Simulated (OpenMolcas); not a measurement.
# A workflow on SiH (SMILES [SiH])

Aim: the energy (ROHF/cc-pVDZ), then a single-point energy (CASSCF(3,3)/cc-pVDZ), then a single-point energy (CASPT2(3,3)/cc-pVDZ), then a single-point energy (SC-NEVPT2(3,3)/cc-pVDZ), then a single-point energy (MRCI(3,3)/cc-pVDZ) of SiH. 

The calculation is run with OpenMolcas 26.06.

1 further run of the same task is left out (set aside as unsound or not needed).

**What is known from experiment.**

Silylidyne, SiH: measured properties of the free radical

All values refer to the gas-phase diatomic molecule and, apart from the plasma measurement, describe its ground state. All are taken from reference works.

Electronic spectroscopy gives the rotational constant of the X ²Π state, B_e = 7.500 cm⁻¹ [5]. For ²⁸SiH this constant corresponds to the compiled bond lengths, which are 1.520 Å [2] and 1.521 Å [3].

For the vibration, molecular spectroscopy gives a harmonic wavenumber ω_e of 2045 cm⁻¹ for ²⁸SiH [4], while another compilation has 2041.8 cm⁻¹ [2]. Both are harmonic constants, so they compare directly with a calculated harmonic frequency and not with an anharmonic fundamental.

Laser-induced fluorescence detects the radical in silane or disilane plasmas, where it is excited from X ²Π to A ²Δ at 413 nm [6]. This corresponds to a photon energy of about 3.0 eV.

The compiled dissociation energy D₀ is 3.06 eV [4]. It is counted from the lowest vibrational level, so a well depth calculated without zero-point energy should be larger by roughly 0.13 eV, which far exceeds the last digit quoted.

Compiled thermochemical data give an enthalpy of formation from the elements of 376.6 ± 8.4 kJ/mol at 298 K [1]. That uncertainty, nearly 0.1 eV, limits how closely the value can test a calculated energy.

Sources

[1] a printed reference work, on enthalpies of formation of free radicals
[2] a printed reference work, on ab initio calculations of small molecule properties
[3] a printed reference work, on bond force constants and lengths of diatomic molecules
[4] a printed reference work, on spectroscopic constants of diatomic molecules
[5] a printed reference work, on spectroscopic constants of diatomic molecules
[6] a printed reference work, on laser-induced fluorescence detection of plasma species

This is context; the session makes no direct comparison.

## 1. The structure to begin with

SiH: 2 atoms, total charge 0, spin state doublet. As SMILES, `[SiH]`. The Si1–H2 distance was set to 1.896 Å, away from the relaxed value.

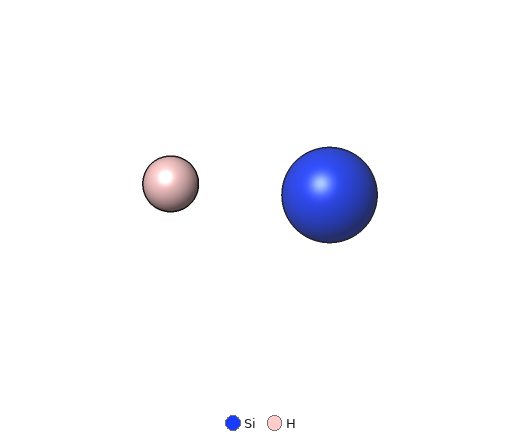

Viewed from a chosen angle; silicon blue, hydrogen pink.

## 2. The energy at ROHF/cc-pVDZ (run 1)

The input, step1.inp:

```
* HSi Hartree-Fock
&gateway
baslib=$CurrDir
coord
2
bohr
Si     0.00000000     0.00000000    -0.71647076
H      0.00000000     0.00000000     2.86588305
basis=cc-pVDZ
group=NoSym
&seward
&scf
uhf
spin=2
scramble=0.25
prorbitals=1 1
&rasscf
fileorb=$Project.UnaOrb
spin=2
nactel=1 0 0
inactive=7
ras2=1
outorbitals=Canonical
orblisting=Nothing
```

The basis set cc-pVDZ is read from a file made from the Basis Set Exchange's data (not shown).

Run with:

```sh
$ export MOLCAS_MEM=1860
$ pymolcas step1.inp > step1.log
```

Output, shortened:

```text
--- Start Module: gateway ---
[...]
--- Stop Module: gateway /rc=_RC_ALL_IS_WELL_ ---
[...]
      Basis functions           23
[...]
--- Start Module: scf ---
[...]
       Convergence after  19 Iterations
[...]
::    Total SCF energy                               -289.4047051073
[...]
      Total spin, S                                     0.5081706657
[...]
--- Stop Module: scf /rc=_RC_ALL_IS_WELL_ ---
--- Start Module: rasscf ---
[...]
      Number of active orbitals                  1
[...]
      Spin quantum number                      0.5
[...]
      Active orbitals                            1
[...]
      Number of CSFs                             1
[...]
      Number of root(s) required                 1
[...]
      Convergence after  7 iterations
[...]
      printout of CI-coefficients larger than  0.05 for root  1
      energy=    -289.400508
      conf/sym  1     Coeff  Weight
             1  u   1.00000 1.00000
      Natural orbitals and occupation numbers for root  1
      sym 1:   1.000000
      ************************************************************************************************************************
      *                                                    Final results                                                     *
[...]
::    RASSCF root number  1 Total energy:   -289.40050802
[...]
      Total electronic charge=   15.000000
      Total            charge=   -0.000000
[...]
      Dipole Moment (debye):
      Origin of the operator (angstrom)=    0.0000    0.0000   -0.3132
                   X= -2.2547E-05               Y=  2.1043E-05               Z= -8.9069E-01           Total=  8.9069E-01
      Quadrupole Moment (debye*angstrom):
[...]
--- Stop Module: rasscf /rc=_RC_ALL_IS_WELL_ ---
[...]
```

Run time: 3.3 s. Hardware: 1 thread of Intel Xeon Platinum 8259CL at 2.50GHz (Skylake/Cascade Lake), shared host; peak memory 0.37 GiB.

## 3. The energy at CASSCF(3,3)/cc-pVDZ (run 2)

The input, step2.inp:

```
>>> EXPORT MOLCAS_PRINT=2
&GATEWAY
BasLib
$CurrDir
Coord
2
bohr
Si     0.00000000     0.00000000    -0.71647076
H      0.00000000     0.00000000     2.86588305
Basis
cc-pVDZ
Group
NoSym
&SEWARD
&RASSCF
FileOrb
$CurrDir/step1.RasOrb
Spin
2
Nactel
3 0 0
Inactive
6
Ras2
3
OrbListing
Nothing
OrbAppear
Compact
```

The basis set cc-pVDZ is read from a file made from the Basis Set Exchange's data (not shown).

Run with:

```sh
$ export MOLCAS_MEM=1860
$ pymolcas step2.inp > step2.log
```

Output, shortened:

```text
--- Start Module: gateway ---
[...]
--- Stop Module: gateway /rc=_RC_ALL_IS_WELL_ ---
--- Start Module: seward ---
[...]
      Basis functions           23
--- Stop Module: seward /rc=_RC_ALL_IS_WELL_ ---
--- Start Module: rasscf ---
[...]
      Number of active orbitals                  3
[...]
      Spin quantum number                      0.5
[...]
      Active orbitals                            3
[...]
      Number of CSFs                             8
[...]
      Number of root(s) required                 1
[...]
      Convergence after 14 iterations
[...]
      printout of CI-coefficients larger than  0.05 for root  1
      energy=    -289.417126
      conf/sym  111     Coeff  Weight
             1  2u0  -0.98546 0.97112
             8  0u2  -0.16993 0.02888
      Natural orbitals and occupation numbers for root  1
      sym 1:   1.942246   1.000000   0.057754
      ************************************************************************************************************************
      *                                                    Final results                                                     *
[...]
::    RASSCF root number  1 Total energy:   -289.41712631
[...]
      Total electronic charge=   15.000000
      Total            charge=   -0.000000
[...]
      Dipole Moment (debye):
      Origin of the operator (angstrom)=    0.0000    0.0000   -0.3132
                   X= -3.0355E-09               Y=  5.0138E-07               Z= -9.7382E-01           Total=  9.7382E-01
      Quadrupole Moment (debye*angstrom):
[...]
--- Stop Module: rasscf /rc=_RC_ALL_IS_WELL_ ---
[...]
```

Wall time 2.5 s (1 thread of Intel Xeon Platinum 8259CL at 2.50GHz (Skylake/Cascade Lake), shared host); peak memory 0.37 GiB.

## 4. A single-point energy at CASPT2(3,3)/cc-pVDZ (run 3)

The input, step3.inp:

```
&GATEWAY
 BASLIB=$CurrDir
 COORD
 2
 bohr
 Si     0.00000000     0.00000000    -0.71647076
 H      0.00000000     0.00000000     2.86588305
 BASIS=cc-pVDZ
 GROUP=NoSym

&SEWARD

&RASSCF
 FILEORB=$CurrDir/step2.RasOrb
 SPIN=2
 NACTEL=3 0 0
 INACTIVE=6
 RAS2=3
 ORBLISTING=Nothing
 ORBAPPEAR=Compact

&CASPT2
 IMAGINARY=0.1
 FROZEN=5
```

The basis set cc-pVDZ is read from a file made from the Basis Set Exchange's data (not shown).

Run with:

```sh
$ export MOLCAS_MEM=1860
$ pymolcas step3.inp > step3.log
```

Output, shortened:

```text
--- Start Module: gateway ---
[...]
--- Stop Module: gateway /rc=_RC_ALL_IS_WELL_ ---
[...]
      Basis functions           23
[...]
--- Start Module: rasscf ---
[...]
      Number of active orbitals                  3
[...]
      Spin quantum number                      0.5
[...]
      Active orbitals                            3
[...]
      Number of CSFs                             8
[...]
      Number of root(s) required                 1
[...]
      Convergence after  4 iterations
[...]
      printout of CI-coefficients larger than  0.05 for root  1
      energy=    -289.417126
      conf/sym  111     Coeff  Weight
             1  2u0  -0.98546 0.97112
             8  0u2  -0.16993 0.02888
      Natural orbitals and occupation numbers for root  1
      sym 1:   1.942246   1.000000   0.057754
      ************************************************************************************************************************
      *                                                    Final results                                                     *
[...]
::    RASSCF root number  1 Total energy:   -289.41712631
[...]
      Total electronic charge=   15.000000
      Total            charge=   -0.000000
[...]
      Dipole Moment (debye):
      Origin of the operator (angstrom)=    0.0000    0.0000   -0.3132
                   X=  1.3768E-08               Y=  4.7607E-07               Z= -9.7384E-01           Total=  9.7384E-01
      Quadrupole Moment (debye*angstrom):
[...]
--- Stop Module: rasscf /rc=_RC_ALL_IS_WELL_ ---
--- Start Module: caspt2 ---
[...]
 ###    WARNING: User changed nr of frozen orbitals.                         ###
 ###############################################################################
[...]
      E2 (Variational):          -0.0581574226
      Total energy:            -289.4752837317
[...]
      Reference weight:           0.96642
[...]
::    CASPT2 Root  1     Total energy:   -289.47528373
[...]
--- Stop Module: caspt2 /rc=_RC_ALL_IS_WELL_ ---
[...]
```

Wall time 2.2 s (1 thread of Intel Xeon Platinum 8259CL at 2.50GHz (Skylake/Cascade Lake), shared host); peak memory 0.37 GiB.

## 5. A single-point energy at SC-NEVPT2(3,3)/cc-pVDZ (run 4)

The input, step4.inp:

```
* HSi NEVPT2
&GATEWAY
BasLib=$CurrDir
Coord
2
bohr
Si     0.00000000     0.00000000    -0.71647076
H      0.00000000     0.00000000     2.86588305
Basis=cc-pVDZ
Group=NoSym
&SEWARD
&RASSCF
FileOrb=$CurrDir/step2.RasOrb
Spin=2
Nactel=3 0 0
Inactive=6
Ras2=3
OrbListing=Nothing
OrbAppear=Compact
&CASPT2
SC-NEVPT2
Frozen=5
```

The basis set cc-pVDZ is read from a file made from the Basis Set Exchange's data (not shown).

Run with:

```sh
$ export MOLCAS_MEM=1860
$ pymolcas step4.inp > step4.log
```

Output, shortened:

```text
--- Start Module: gateway ---
[...]
--- Stop Module: gateway /rc=_RC_ALL_IS_WELL_ ---
[...]
      Basis functions           23
[...]
--- Start Module: rasscf ---
[...]
      Number of active orbitals                  3
[...]
      Spin quantum number                      0.5
[...]
      Active orbitals                            3
[...]
      Number of CSFs                             8
[...]
      Number of root(s) required                 1
[...]
      Convergence after  4 iterations
[...]
      printout of CI-coefficients larger than  0.05 for root  1
      energy=    -289.417126
      conf/sym  111     Coeff  Weight
             1  2u0  -0.98546 0.97112
             8  0u2  -0.16993 0.02888
      Natural orbitals and occupation numbers for root  1
      sym 1:   1.942246   1.000000   0.057754
      ************************************************************************************************************************
      *                                                    Final results                                                     *
[...]
::    RASSCF root number  1 Total energy:   -289.41712631
[...]
      Total electronic charge=   15.000000
      Total            charge=   -0.000000
[...]
      Dipole Moment (debye):
      Origin of the operator (angstrom)=    0.0000    0.0000   -0.3132
                   X=  1.3768E-08               Y=  4.7607E-07               Z= -9.7384E-01           Total=  9.7384E-01
      Quadrupole Moment (debye*angstrom):
[...]
--- Stop Module: rasscf /rc=_RC_ALL_IS_WELL_ ---
--- Start Module: caspt2 ---
[...]
 ###    WARNING: User changed nr of frozen orbitals.                         ###
 ###############################################################################
[...]
      E2 (Variational):          -0.0580185391
[...]
      E2 (Variational):          -0.0579440170
      Total energy:            -289.4750703260
[...]
      Reference weight:           0.96515
[...]
::    SC-NEVPT2 Root  1     Total energy:   -289.47507033
[...]
--- Stop Module: caspt2 /rc=_RC_ALL_IS_WELL_ ---
[...]
```

Run time: 2.3 s. Hardware: 1 thread of Intel Xeon Platinum 8259CL at 2.50GHz (Skylake/Cascade Lake), shared host; peak memory 0.37 GiB.

## 6. A single-point energy at MRCI(3,3)/cc-pVDZ (run 5)

The input, step5.inp:

```
>>> EXPORT MOLCAS_PRINT=2

&GATEWAY
 BasLib
 $CurrDir
 Coord
 2
 bohr
 Si     0.00000000     0.00000000    -0.71647076
 H      0.00000000     0.00000000     2.86588305
 Basis
 cc-pVDZ
 Group
 NoSym

&SEWARD

&RASSCF
 FileOrb
 $CurrDir/step2.RasOrb
 Spin
 2
 Nactel
 3 0 0
 Inactive
 6
 Ras2
 3
 OrbListing
 Nothing
 OrbAppear
 Compact

&MOTRA
 LumOrb
 Frozen
 5

&GUGA
 Electrons
 5
 Spin
 2
 Inactive
 1
 Active
 3
 CIAll
 1

&MRCI
 SDCI
```

The basis set cc-pVDZ is read from a file made from the Basis Set Exchange's data (not shown).

Run with:

```sh
$ export MOLCAS_MEM=1860
$ pymolcas step5.inp > step5.log
```

Output, shortened:

```text
--- Start Module: gateway ---
[...]
--- Stop Module: gateway /rc=_RC_ALL_IS_WELL_ ---
[...]
      Basis functions           23
[...]
      Number of active orbitals                  3
[...]
      Spin quantum number                      0.5
[...]
      Active orbitals                            3
[...]
      Number of CSFs                             8
[...]
      Number of root(s) required                 1
[...]
      Convergence after  4 iterations
[...]
      printout of CI-coefficients larger than  0.05 for root  1
      energy=    -289.417126
      conf/sym  111     Coeff  Weight
             1  2u0  -0.98546 0.97112
             8  0u2  -0.16993 0.02888
      Natural orbitals and occupation numbers for root  1
      sym 1:   1.942246   1.000000   0.057754
      ************************************************************************************************************************
      *                                                    Final results                                                     *
[...]
::    RASSCF root number  1 Total energy:   -289.41712631
[...]
      Dipole Moment (debye):
      Origin of the operator (angstrom)=    0.0000    0.0000   -0.3132
                   X=  1.3768E-08               Y=  4.7607E-07               Z= -9.7384E-01           Total=  9.7384E-01
      Quadrupole Moment (debye*angstrom):
[...]
      *** WARNING: Default frozen orbitals is overwritten by user input.
      *** Default values:   2
[...]
--- Start Module: guga ---
[...]
--- Stop Module: guga /rc=_RC_ALL_IS_WELL_ ---
--- Start Module: mrci ---
[...]
       (But an ACPF correction will be computed)
       USE THE DEFAULT ACPF G-VALUE GFAC=  0.40000000000000002
[...]
                      CI ENERGY:  -289.49656983
[...]
                ACPF CORRECTION:    -0.00354031
[...]
      Total electronic charge=   15.000000
      Total            charge=    0.000000
[...]
     ACPF CORRECTION:     -0.00354031
[...]
  CI State   1     Total energy:   -289.49656983     QDav:     -0.00608118     QACPF:     -0.00354031
[...]
--- Stop Module: mrci /rc=_RC_ALL_IS_WELL_ ---
[...]
```

Run time: 2.4 s. Hardware: 1 thread of Intel Xeon Platinum 8259CL at 2.50GHz (Skylake/Cascade Lake), shared host; peak memory 0.37 GiB.

## 7. Outcome

| quantity | value |
| --- | --- |
| run 1, ROHF/cc-pVDZ: total energy | -289.40051 Eh |
| run 1, ROHF/cc-pVDZ: dipole moment | 0.89 D |
| run 2, CASSCF(3,3)/cc-pVDZ: total energy | -289.41713 Eh |
| run 2, CASSCF(3,3)/cc-pVDZ: dipole moment (CASSCF density) | 0.97 D |
| run 3, CASPT2(3,3)/cc-pVDZ: total energy | -289.47528 Eh |
| run 3, CASPT2(3,3)/cc-pVDZ: dipole moment (CASSCF density) | 0.97 D |
| run 4, SC-NEVPT2(3,3)/cc-pVDZ: total energy | -289.47507 Eh |
| run 4, SC-NEVPT2(3,3)/cc-pVDZ: dipole moment (CASSCF density) | 0.97 D |
| run 5, MRCI(3,3)/cc-pVDZ: total energy | -289.49657 Eh |
| run 5, MRCI(3,3)/cc-pVDZ: dipole moment (CASSCF density) | 0.97 D |
